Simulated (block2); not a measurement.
# SiH (SMILES [SiH]): DMRG/STO-3G

Aim: the vertical doublet–quartet gap of SiH at DMRG/STO-3G, from 2 runs. The job is set up through a Python script.

Program for the calculation: block2 0.5.4.

5 further runs of the same task are left out: 5 set aside as unsound or not needed. Runs told in other sessions of the task aren't counted.

**Experimental background.**

Silylidyne, SiH: measured properties of the free radical

All values refer to the gas-phase diatomic molecule and, apart from the plasma measurement, describe its ground state. All are taken from reference works.

Electronic spectroscopy gives the rotational constant of the X ²Π state, B_e = 7.500 cm⁻¹ [5]. For ²⁸SiH this constant corresponds to the compiled bond lengths, which are 1.520 Å [2] and 1.521 Å [3].

For the vibration, molecular spectroscopy gives a harmonic wavenumber ω_e of 2045 cm⁻¹ for ²⁸SiH [4], while another compilation has 2041.8 cm⁻¹ [2]. Both are harmonic constants, so they compare directly with a calculated harmonic frequency and not with an anharmonic fundamental.

Laser-induced fluorescence detects the radical in silane or disilane plasmas, where it is excited from X ²Π to A ²Δ at 413 nm [6]. This corresponds to a photon energy of about 3.0 eV.

The compiled dissociation energy D₀ is 3.06 eV [4]. It is counted from the lowest vibrational level, so a well depth calculated without zero-point energy should be larger by roughly 0.13 eV, which far exceeds the last digit quoted.

Compiled thermochemical data give an enthalpy of formation from the elements of 376.6 ± 8.4 kJ/mol at 298 K [1]. That uncertainty, nearly 0.1 eV, limits how closely the value can test a calculated energy.

Sources

[1] a printed reference work, on enthalpies of formation of free radicals
[2] a printed reference work, on ab initio calculations of small molecule properties
[3] a printed reference work, on bond force constants and lengths of diatomic molecules
[4] a printed reference work, on spectroscopic constants of diatomic molecules
[5] a printed reference work, on spectroscopic constants of diatomic molecules
[6] a printed reference work, on laser-induced fluorescence detection of plasma species

The runs below aren't set against these values.

## (1) The molecule

The species is SiH (2 atoms), meant as a doublet with charge 0. As SMILES, `[SiH]`. The shape is that of a PBE0-D4/def2-TZVP optimisation.

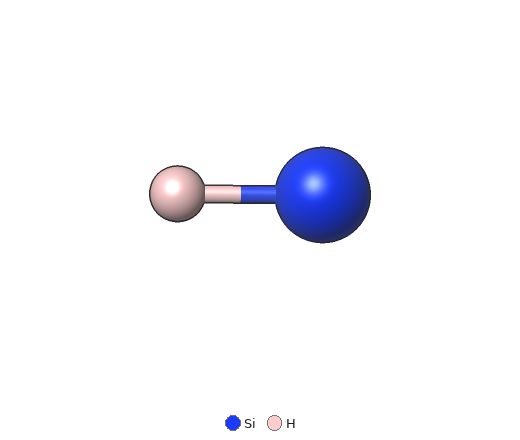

Viewed from a chosen angle; silicon blue, hydrogen pink.

## (2) The energy at DMRG/STO-3G

Contents of job.py:

```python
import numpy as np
from pyscf import cc, dft, gto, lo, mcscf, mp, scf
from pyblock2._pyscf.ao2mo import integrals as itg
from pyblock2.driver.core import DMRGDriver, SymmetryTypes

geom = [
    ("Si", (0.000000, 0.000000, -0.007580)),
    ("H", (-0.000000, -0.000000, 1.524140)),
]
mol = gto.M(
    atom=geom,
    basis="sto-3g",
    charge=0,
    spin=1,
    verbose=4,
)
print("basis functions: %d" % (mol.nao))
mf = scf.ROHF(mol)
mf.conv_tol = 1e-10
mf.max_cycle = 200
mf.kernel()
if not mf.converged:
    mf = mf.newton().run(mf.mo_coeff, mf.mo_occ)
print("E(SCF): %.10f" % (mf.e_tot))
# MP2, CCSD and CCSD(T) with the same frozen core
ref = scf.UHF(mol).run(mf.make_rdm1(), conv_tol=1e-10)
pt = mp.MP2(ref, frozen=5).run()
mycc = cc.CCSD(ref, frozen=5)
mycc.max_cycle = 150
mycc.kernel()
print(f"MP2 total energy: {pt.e_tot:.10f}")
if mycc.converged:
    print("E(CCSD): %.10f" % (mycc.e_tot))
    print("CCSD(T) total energy: %.10f" % (mycc.e_tot + mycc.ccsd_t()))
# a few density functionals on the same geometry and basis
ks = dft.UKS(mol, xc="hse06").set(conv_tol=1e-9, verbose=3).run(mf.make_rdm1())
if ks.converged:
    print("E(HSE06): %.8f" % (ks.e_tot))
ks = dft.UKS(mol, xc="tpssh").set(conv_tol=1e-9, verbose=3).run(mf.make_rdm1())
if ks.converged:
    print(f"E(TPSSh): {ks.e_tot:.8f}")
ks = dft.UKS(mol, xc="tpss").set(conv_tol=1e-9, verbose=3).run(mf.make_rdm1())
if ks.converged:
    print(f"E(TPSS): {ks.e_tot:.8f}")
# localise doubly occupied and virtual orbitals apart
mo = mf.mo_coeff.copy()
for a, b in ((5, 7), (8, 10)):
    if b - a > 1:
        mo[:, a:b] = lo.Boys(mol, mo[:, a:b]).kernel()
mf.mo_coeff = mo
ncas, n_elec, spin, ecore, h1e, g2e, orb_sym = itg.get_rhf_integrals(mf, ncore=5, ncas=5, pg_symm=False, g2e_symm=1)
drv = DMRGDriver(scratch="./tmp", symm_type=SymmetryTypes.SU2, stack_mem=1500 << 20, n_threads=1)
# orbital ordering
idx = drv.orbital_reordering(h1e, g2e, method="fiedler")
print("orbital order:", idx.tolist())
h1e = h1e[np.ix_(idx, idx)]
g2e = g2e[np.ix_(idx, idx, idx, idx)]
orb_sym = np.array(orb_sym)[idx]
drv.initialize_system(n_sites=ncas, n_elec=n_elec, spin=spin, orb_sym=orb_sym)
mpo = drv.get_qc_mpo(h1e=h1e, g2e=g2e, ecore=ecore, iprint=0)
occs = np.array([1.8] * 2 + [1.0] * 1 + [0.2] * 2)[idx]
mps = drv.get_random_mps(tag="GS", bond_dim=75, nroots=1, occs=occs)
bond_dims = [75] * 2 + [100] * 2
noises = [0.0001] * 2 + [1e-05] * 2 + [0]
thrds = [1e-09] * 4
e = drv.dmrg(mpo, mps, n_sweeps=10, tol=1e-06, bond_dims=bond_dims, noises=noises, thrds=thrds, iprint=1)
ms, dws, es = drv.get_dmrg_results()
print("max discarded weight: %.3e" % (dws[-1]))
print("E(final): %.10f" % (e))
dm1 = drv.get_1pdm(mps)
print("NOONs:", np.round(np.linalg.eigvalsh(dm1)[::-1], 5).tolist())
c_act = mf.mo_coeff[:, 5:10][:, idx]
dm_ao = c_act @ dm1 @ c_act.T + 2 * mf.mo_coeff[:, :5] @ mf.mo_coeff[:, :5].T
print("dipole moment (debye):", np.round(scf.hf.dip_moment(mol, dm_ao, verbose=0), 4).tolist())
print(f"max block entropy: {max(drv.get_bipartite_entanglement(mps)):.4f}")
csf, coef = drv.get_csf_coefficients(mps, cutoff=0.08, iprint=1)
print("leading coefficient squared: %.4f" % (np.max(np.abs(coef)) ** 2))
# exact diagonalisation in the same space
ci = mcscf.CASCI(mf, 5, (3, 2))
ci.fix_spin_(ss=0.75)
ci.fcisolver.conv_tol = 1e-10
ci.fcisolver.max_cycle = 200
ci.kernel()
print("exact diagonalisation: %.10f" % (ci.e_tot))
```

On the command line:

```sh
$ python job.py
```

Log:

```text
[INPUT] verbose = 4
[INPUT] num. atoms = 2
[INPUT] num. electrons = 15
[INPUT] charge = 0
[INPUT] spin (= nelec alpha-beta = 2S) = 1
[INPUT] symmetry False subgroup None
[INPUT] Mole.unit = angstrom
[INPUT] Symbol           X                Y                Z      unit          X                Y                Z       unit  Magmom
[INPUT]  1 Si     0.000000000000   0.000000000000  -0.007580000000 AA    0.000000000000   0.000000000000  -0.014324124024 Bohr   0.0
[INPUT]  2 H      0.000000000000   0.000000000000   1.524140000000 AA    0.000000000000   0.000000000000   2.880207175495 Bohr   0.0

nuclear repulsion = 4.83670706975165
number of shells = 6
number of NR pGTOs = 30
number of NR cGTOs = 10
basis = sto-3g
ecp = {}
CPU time:         0.42
basis functions: 10

******** <class 'pyscf.scf.rohf.ROHF'> ********
method = ROHF
initial guess = minao
damping factor = 0
level_shift factor = 0
DIIS = <class 'pyscf.scf.diis.CDIIS'>
diis_start_cycle = 1
diis_space = 8
diis_damp = 0
SCF conv_tol = 1e-10
SCF conv_tol_grad = None
SCF max_cycles = 200
direct_scf = True
direct_scf_tol = 1e-13
chkfile to save SCF result = tmpxbnwssc9
max_memory 1800 MB (current use 108 MB)
num. doubly occ = 7  num. singly occ = 1
Set gradient conv threshold to 1e-05
init E= -285.544178459613

WARN: HOMO 0.0739997197965692 >= LUMO 0.0739997197965695

[... 13 lines left out ...]
converged SCF energy = -286.05621246231
[... 49 lines left out ...]
converged SCF energy = -286.056953629977  <S^2> = 0.75302679  2S+1 = 2.0030245
[... 22 lines left out ...]
Init t2, MP2 energy = -0.0208244067885219
[... 11 lines left out ...]
UCCSD converged
[... 1 line left out ...]
MP2 total energy: -286.0777780366
[... 2 lines left out ...]
CCSD(T) total energy: -286.0914806234
[... 9 lines left out ...]
converged SCF energy = -286.469191801452  <S^2> = 0.75098582  2S+1 = 2.0009856
[... 10 lines left out ...]
converged SCF energy = -286.588667447234  <S^2> = 0.75096992  2S+1 = 2.0009697
[... 10 lines left out ...]
converged SCF energy = -286.58716328552  <S^2> = 0.75089802  2S+1 = 2.0008978
[... 49 lines left out ...]
WARN: Initial orbitals are close to convergence. Adding a small perturbation.

Init f(x)= 10.063212421466  |g|= 0.00570993
macro= 1  f(x)= 10.063209566499  delta_f= -2.85497e-06  |g|= 0.00570993  1 KF 1 Hx
macro= 2  f(x)= 10.063209566499  delta_f= -1.77636e-15  |g|= 2.47432e-08  1 KF 1 Hx
macro X = 2  f(x)= 10.063209566499  |g|= 2.47432e-08  4 intor 2 KF 2 Hx
orbital order: [3, 2, 1, 4, 0]

Sweep =    0 | Direction =  forward | Bond dimension =   75 | Noise =  1.00e-04 | Dav threshold =  1.00e-09
Time elapsed =      0.020 | E =    -286.0913293832 | DW = 7.12668e-22

Sweep =    1 | Direction = backward | Bond dimension =   75 | Noise =  1.00e-04 | Dav threshold =  1.00e-09
Time elapsed =      0.040 | E =    -286.0915096576 | DE = -1.80e-04 | DW = 2.66193e-21

Sweep =    2 | Direction =  forward | Bond dimension =  100 | Noise =  1.00e-05 | Dav threshold =  1.00e-09
Time elapsed =      0.062 | E =    -286.0915096576 | DE = 2.66e-15 | DW = 4.78051e-22

Sweep =    3 | Direction = backward | Bond dimension =  100 | Noise =  1.00e-05 | Dav threshold =  1.00e-09
Time elapsed =      0.087 | E =    -286.0915096576 | DE = 2.66e-15 | DW = 1.53939e-21

Sweep =    4 | Direction =  forward | Bond dimension =  100 | Noise =  0.00e+00 | Dav threshold =  1.00e-07
Time elapsed =      0.105 | E =    -286.0915096576 | DE = 8.88e-16 | DW = 1.27944e-21

max discarded weight: 1.279e-21
E(final): -286.0915096576
NOONs: [1.97255, 1.95063, 1.0, 0.04046, 0.03636]
dipole moment (debye): [0.0, 0.0, -0.2203]
max block entropy: 0.1152
mps center changed (temporarily)
DTRIE T =      0.000
Number of CSF =          3 (cutoff =      0.08)
Sum of weights of included CSF =    0.991257777836368

CSF          0 0-202  =    0.980032402294756
CSF          1 2-002  =   -0.138626997369653
CSF          2 0-220  =   -0.107595649953945
leading coefficient squared: 0.9605

******** <class 'pyscf.mcscf.casci.CASCI'> ********
CAS (3e+2e, 5o), ncore = 5, nvir = 0
natorb = False
canonicalization = True
sorting_mo_energy = False
max_memory 1800 MB (current use 253 MB)
******** <class 'pyscf.fci.addons.SpinPenaltyFCISolver'> ********
max. cycles = 200
conv_tol = 1e-10
davidson only = True
linear dependence = 1e-12
level shift = 0.001
max iter space = 12
max_memory 1800 MB
nroots = 1
pspace_size = 400
spin = None
Density matrix diagonal elements [1.97017183 1.95266601 1.         0.04046983 0.03669233]
CASCI converged
CASCI E = -286.091509658499  E(CI) = -5.48561023526753  S^2 = 0.7500000
exact diagonalisation: -286.0915096585
```

Run time: 3 s. Hardware: 1 thread of Arm Neoverse V2, shared host; peak memory 0.24 GiB.

## (3) The quartet: a single-point energy at DMRG/STO-3G

Contents of job.py:

```python
import numpy as np
from pyscf import cc, dft, gto, lo, mcscf, mp, scf
from pyblock2._pyscf.ao2mo import integrals as itg
from pyblock2.driver.core import DMRGDriver, SymmetryTypes

geom = [
    ("Si", (0.000000, 0.000000, -0.007580)),
    ("H", (-0.000000, -0.000000, 1.524140)),
]
mol = gto.M(
    atom=geom,
    basis="sto-3g",
    charge=0,
    spin=3,
    verbose=3,
    max_memory=2000,
)
print("nao = %d" % (mol.nao))
mf = scf.ROHF(mol)
mf.conv_tol = 1e-10
mf.max_cycle = 200
mf.kernel()
if not mf.converged:
    mf = mf.newton().run(mf.mo_coeff, mf.mo_occ)
print("SCF energy = %.10f" % (mf.e_tot))
ref = scf.UHF(mol).run(mf.make_rdm1(), conv_tol=1e-10)
pt = mp.MP2(ref, frozen=5).run()
mycc = cc.CCSD(ref, frozen=5)
mycc.max_cycle = 150
mycc.kernel()
print(f"E(MP2) = {pt.e_tot:.10f}")
if mycc.converged:
    print(f"CCSD total energy = {mycc.e_tot:.10f}")
    print(f"E(CCSD(T)) = {mycc.e_tot + mycc.ccsd_t():.10f}")
ks = dft.UKS(mol, xc="hse06").set(conv_tol=1e-9, verbose=3).run(mf.make_rdm1())
if ks.converged:
    print("E(HSE06) = %.8f" % (ks.e_tot))
ks = dft.UKS(mol, xc="tpssh").set(conv_tol=1e-9, verbose=3).run(mf.make_rdm1())
if ks.converged:
    print(f"E(TPSSh) = {ks.e_tot:.8f}")
ks = dft.UKS(mol, xc="tpss").set(conv_tol=1e-9, verbose=3).run(mf.make_rdm1())
if ks.converged:
    print("E(TPSS) = %.8f" % (ks.e_tot))
mo = mf.mo_coeff.copy()
for a, b in ((5, 6), (9, 10)):
    if b - a > 1:
        mo[:, a:b] = lo.PM(mol, mo[:, a:b]).kernel()
mf.mo_coeff = mo
ncas, n_elec, spin, ecore, h1e, g2e, orb_sym = itg.get_rhf_integrals(mf, ncore=5, ncas=5, pg_symm=False, g2e_symm=1)
dmrg = DMRGDriver(scratch="./tmp", symm_type=SymmetryTypes.SU2, stack_mem=1500 << 20, n_threads=1)
idx = dmrg.orbital_reordering(h1e, g2e, method="fiedler")
print("orbital order:", idx.tolist())
h1e = h1e[np.ix_(idx, idx)]
g2e = g2e[np.ix_(idx, idx, idx, idx)]
orb_sym = np.array(orb_sym)[idx]
dmrg.initialize_system(n_sites=ncas, n_elec=n_elec, spin=spin, orb_sym=orb_sym)
mpo = dmrg.get_qc_mpo(h1e=h1e, g2e=g2e, ecore=ecore, iprint=1)
occs = np.array([1.9] * 1 + [1.0] * 3 + [0.1] * 1)[idx]
psi = dmrg.get_random_mps(tag="GS", bond_dim=50, nroots=1, occs=occs)
bond_dims = [50] * 3 + [75] * 3 + [100] * 4
noises = [0.0001] * 3 + [0.0001] * 3 + [1e-05] * 4 + [0]
thrds = [1e-07] * 10
e = dmrg.dmrg(mpo, psi, n_sweeps=16, tol=1e-06, bond_dims=bond_dims, noises=noises, thrds=thrds, iprint=1)
ms, dws, es = dmrg.get_dmrg_results()
print("max discarded weight = %.3e" % (dws[-1]))
print("total energy = %.10f" % (e))
csf, coef = dmrg.get_csf_coefficients(psi, cutoff=0.1, iprint=1)
print("c0^2 = %.4f" % (np.max(np.abs(coef)) ** 2))
ci = mcscf.CASCI(mf, 5, (4, 1))
ci.fix_spin_(ss=3.75)
ci.fcisolver.conv_tol = 1e-10
ci.fcisolver.max_cycle = 200
ci.kernel()
print("FCI energy = %.10f" % (ci.e_tot))
```

On the command line:

```sh
$ python job.py
```

Log:

```text
nao = 10
converged SCF energy = -285.997726950308
SCF energy = -285.9977269503
converged SCF energy = -285.99778208951  <S^2> = 3.7502623  2S+1 = 4.0001312
E(UMP2) = -286.010698130532  E_corr = -0.0129160410226668
E(SCS-UMP2) = -286.013281338737  E_corr = -0.0154992492272002
E(UCCSD) = -286.0209338914135  E_corr = -0.02315180190383723
E(MP2) = -286.0106981305
CCSD total energy = -286.0209338914
UCCSD(T) correction = 0
E(CCSD(T)) = -286.0209338914

WARN: HOMO -0.0256101515250978 >= LUMO -0.0294232924684354

WARN: HOMO -0.0293656844806923 >= LUMO -0.030843184524381

WARN: HOMO -0.0286948849925838 >= LUMO -0.0305718314604183

WARN: HOMO -0.0285479308101761 >= LUMO -0.0304681703590496

WARN: HOMO -0.0285545633261625 >= LUMO -0.0304598726185699

WARN: HOMO -0.0285545864461772 >= LUMO -0.0304596672353629

WARN: HOMO -0.0285545881223037 >= LUMO -0.0304596700765248

converged SCF energy = -286.38270566158  <S^2> = 3.7501511  2S+1 = 4.0000756
E(HSE06) = -286.38270566

WARN: HOMO -0.0228438148169791 >= LUMO -0.0600004385255762

WARN: HOMO -0.0150362870612023 >= LUMO -0.0411982276992647

WARN: HOMO -0.0198325982211273 >= LUMO -0.0459781106289199

WARN: HOMO -0.0191673596705454 >= LUMO -0.0451160551442866

WARN: HOMO -0.0190091883368326 >= LUMO -0.0446449403739747

WARN: HOMO -0.0190062580163465 >= LUMO -0.0446622927971671

WARN: HOMO -0.0190058941094267 >= LUMO -0.044661245203782

converged SCF energy = -286.503371318369  <S^2> = 3.7502145  2S+1 = 4.0001072
E(TPSSh) = -286.50337132

WARN: HOMO -0.00241678866259061 >= LUMO -0.0747484920861578

WARN: HOMO 0.00689468181463935 >= LUMO -0.0533239666418253

WARN: HOMO 0.000240413358260926 >= LUMO -0.0606373223436188

WARN: HOMO 0.000885728655832687 >= LUMO -0.060065762155105

WARN: HOMO 0.000971230167886894 >= LUMO -0.0597220853633404

WARN: HOMO 0.000989054598901248 >= LUMO -0.0597367598638582

WARN: HOMO 0.00099032827869759 >= LUMO -0.0597288706538862

WARN: HOMO 0.000990418730962427 >= LUMO -0.0597283062781983

converged SCF energy = -286.500841701832  <S^2> = 3.7501137  2S+1 = 4.0000568
E(TPSS) = -286.50084170
orbital order: [3, 1, 4, 0, 2]
integral symmetrize error =  0.0
integral cutoff error =  0.0
mpo terms =        470

Build MPO | Nsites =     5 | Nterms =        470 | Algorithm = FastBIP | Cutoff = 1.00e-20
 Site =     0 /     5 .. Mmpo =    14 DW = 0.00e+00 NNZ =       14 SPT = 0.0000 Tmvc = 0.000 T = 0.000
 Site =     1 /     5 .. Mmpo =    32 DW = 0.00e+00 NNZ =       83 SPT = 0.8147 Tmvc = 0.000 T = 0.000
 Site =     2 /     5 .. Mmpo =    32 DW = 0.00e+00 NNZ =      231 SPT = 0.7744 Tmvc = 0.000 T = 0.000
 Site =     3 /     5 .. Mmpo =    14 DW = 0.00e+00 NNZ =       82 SPT = 0.8170 Tmvc = 0.000 T = 0.000
 Site =     4 /     5 .. Mmpo =     1 DW = 0.00e+00 NNZ =       14 SPT = 0.0000 Tmvc = 0.000 T = 0.000
Ttotal =      0.001 Tmvc-total = 0.000 MPO bond dimension =    32 MaxDW = 0.00e+00
NNZ =          424 SIZE =         1948 SPT = 0.7823

Rank =     0 Ttotal =      0.002 MPO method = FastBipartite bond dimension =      32 NNZ =          424 SIZE =         1948 SPT = 0.7823

Sweep =    0 | Direction =  forward | Bond dimension =   50 | Noise =  1.00e-04 | Dav threshold =  1.00e-07
Time elapsed =      0.015 | E =    -286.0209245803 | DW = 7.21787e-23

Sweep =    1 | Direction = backward | Bond dimension =   50 | Noise =  1.00e-04 | Dav threshold =  1.00e-07
Time elapsed =      0.028 | E =    -286.0209245803 | DE = 8.88e-16 | DW = 1.47230e-23

Sweep =    2 | Direction =  forward | Bond dimension =   50 | Noise =  1.00e-04 | Dav threshold =  1.00e-07
Time elapsed =      0.043 | E =    -286.0209245803 | DE = 2.66e-15 | DW = 5.06973e-21

Sweep =    3 | Direction = backward | Bond dimension =   75 | Noise =  1.00e-04 | Dav threshold =  1.00e-07
Time elapsed =      0.056 | E =    -286.0209245803 | DE = -8.88e-16 | DW = 2.19199e-24

Sweep =    4 | Direction =  forward | Bond dimension =   75 | Noise =  1.00e-04 | Dav threshold =  1.00e-07
Time elapsed =      0.071 | E =    -286.0209245803 | DE = -1.78e-15 | DW = 6.01460e-23

Sweep =    5 | Direction = backward | Bond dimension =   75 | Noise =  1.00e-04 | Dav threshold =  1.00e-07
Time elapsed =      0.084 | E =    -286.0209245803 | DE = 1.78e-15 | DW = 1.29581e-23

Sweep =    6 | Direction =  forward | Bond dimension =  100 | Noise =  1.00e-05 | Dav threshold =  1.00e-07
Time elapsed =      0.099 | E =    -286.0209245803 | DE = 0.00e+00 | DW = 1.10270e-23

Sweep =    7 | Direction = backward | Bond dimension =  100 | Noise =  1.00e-05 | Dav threshold =  1.00e-07
Time elapsed =      0.112 | E =    -286.0209245803 | DE = -1.78e-15 | DW = 3.60457e-25

Sweep =    8 | Direction =  forward | Bond dimension =  100 | Noise =  1.00e-05 | Dav threshold =  1.00e-07
Time elapsed =      0.127 | E =    -286.0209245803 | DE = 1.78e-15 | DW = 1.19088e-23

Sweep =    9 | Direction = backward | Bond dimension =  100 | Noise =  1.00e-05 | Dav threshold =  1.00e-07
Time elapsed =      0.141 | E =    -286.0209245803 | DE = 0.00e+00 | DW = 4.80352e-25

Sweep =   10 | Direction =  forward | Bond dimension =  100 | Noise =  0.00e+00 | Dav threshold =  1.00e-07
Time elapsed =      0.154 | E =    -286.0209245803 | DE = -8.88e-16 | DW = 5.28387e-21

max discarded weight = 5.284e-21
total energy = -286.0209245803
mps center changed (temporarily)
DTRIE T =      0.000
Number of CSF =          1 (cutoff =       0.1)
Sum of weights of included CSF =    0.974581051515956

CSF          0 --02-  =   -0.987208717301441
c0^2 = 0.9746
CASCI E = -286.020924584808  E(CI) = -5.41557201671338  S^2 = 3.7500000
FCI energy = -286.0209245848
```

Wall time 3.3 s (1 thread of Arm Neoverse V2, shared host); peak memory 0.24 GiB.

## (4) Outcome

At DMRG/STO-3G, 5 core orbitals frozen:

```
                                                                   quantity          value
                                           run 1, DMRG/STO-3G: total energy  -286.09151 Eh
run 1, DMRG/STO-3G: dipole moment (of the density that the program reports)         0.22 D
                                                      quartet: total energy  -286.02092 Eh
                           vertical energy of the quartet above the doublet       1.921 eV
```

**Reading.** At this shape the quartet lies 1.92 eV (185 kJ/mol) above the doublet. In a minimal basis such a difference can be off by several eV, whatever the method.
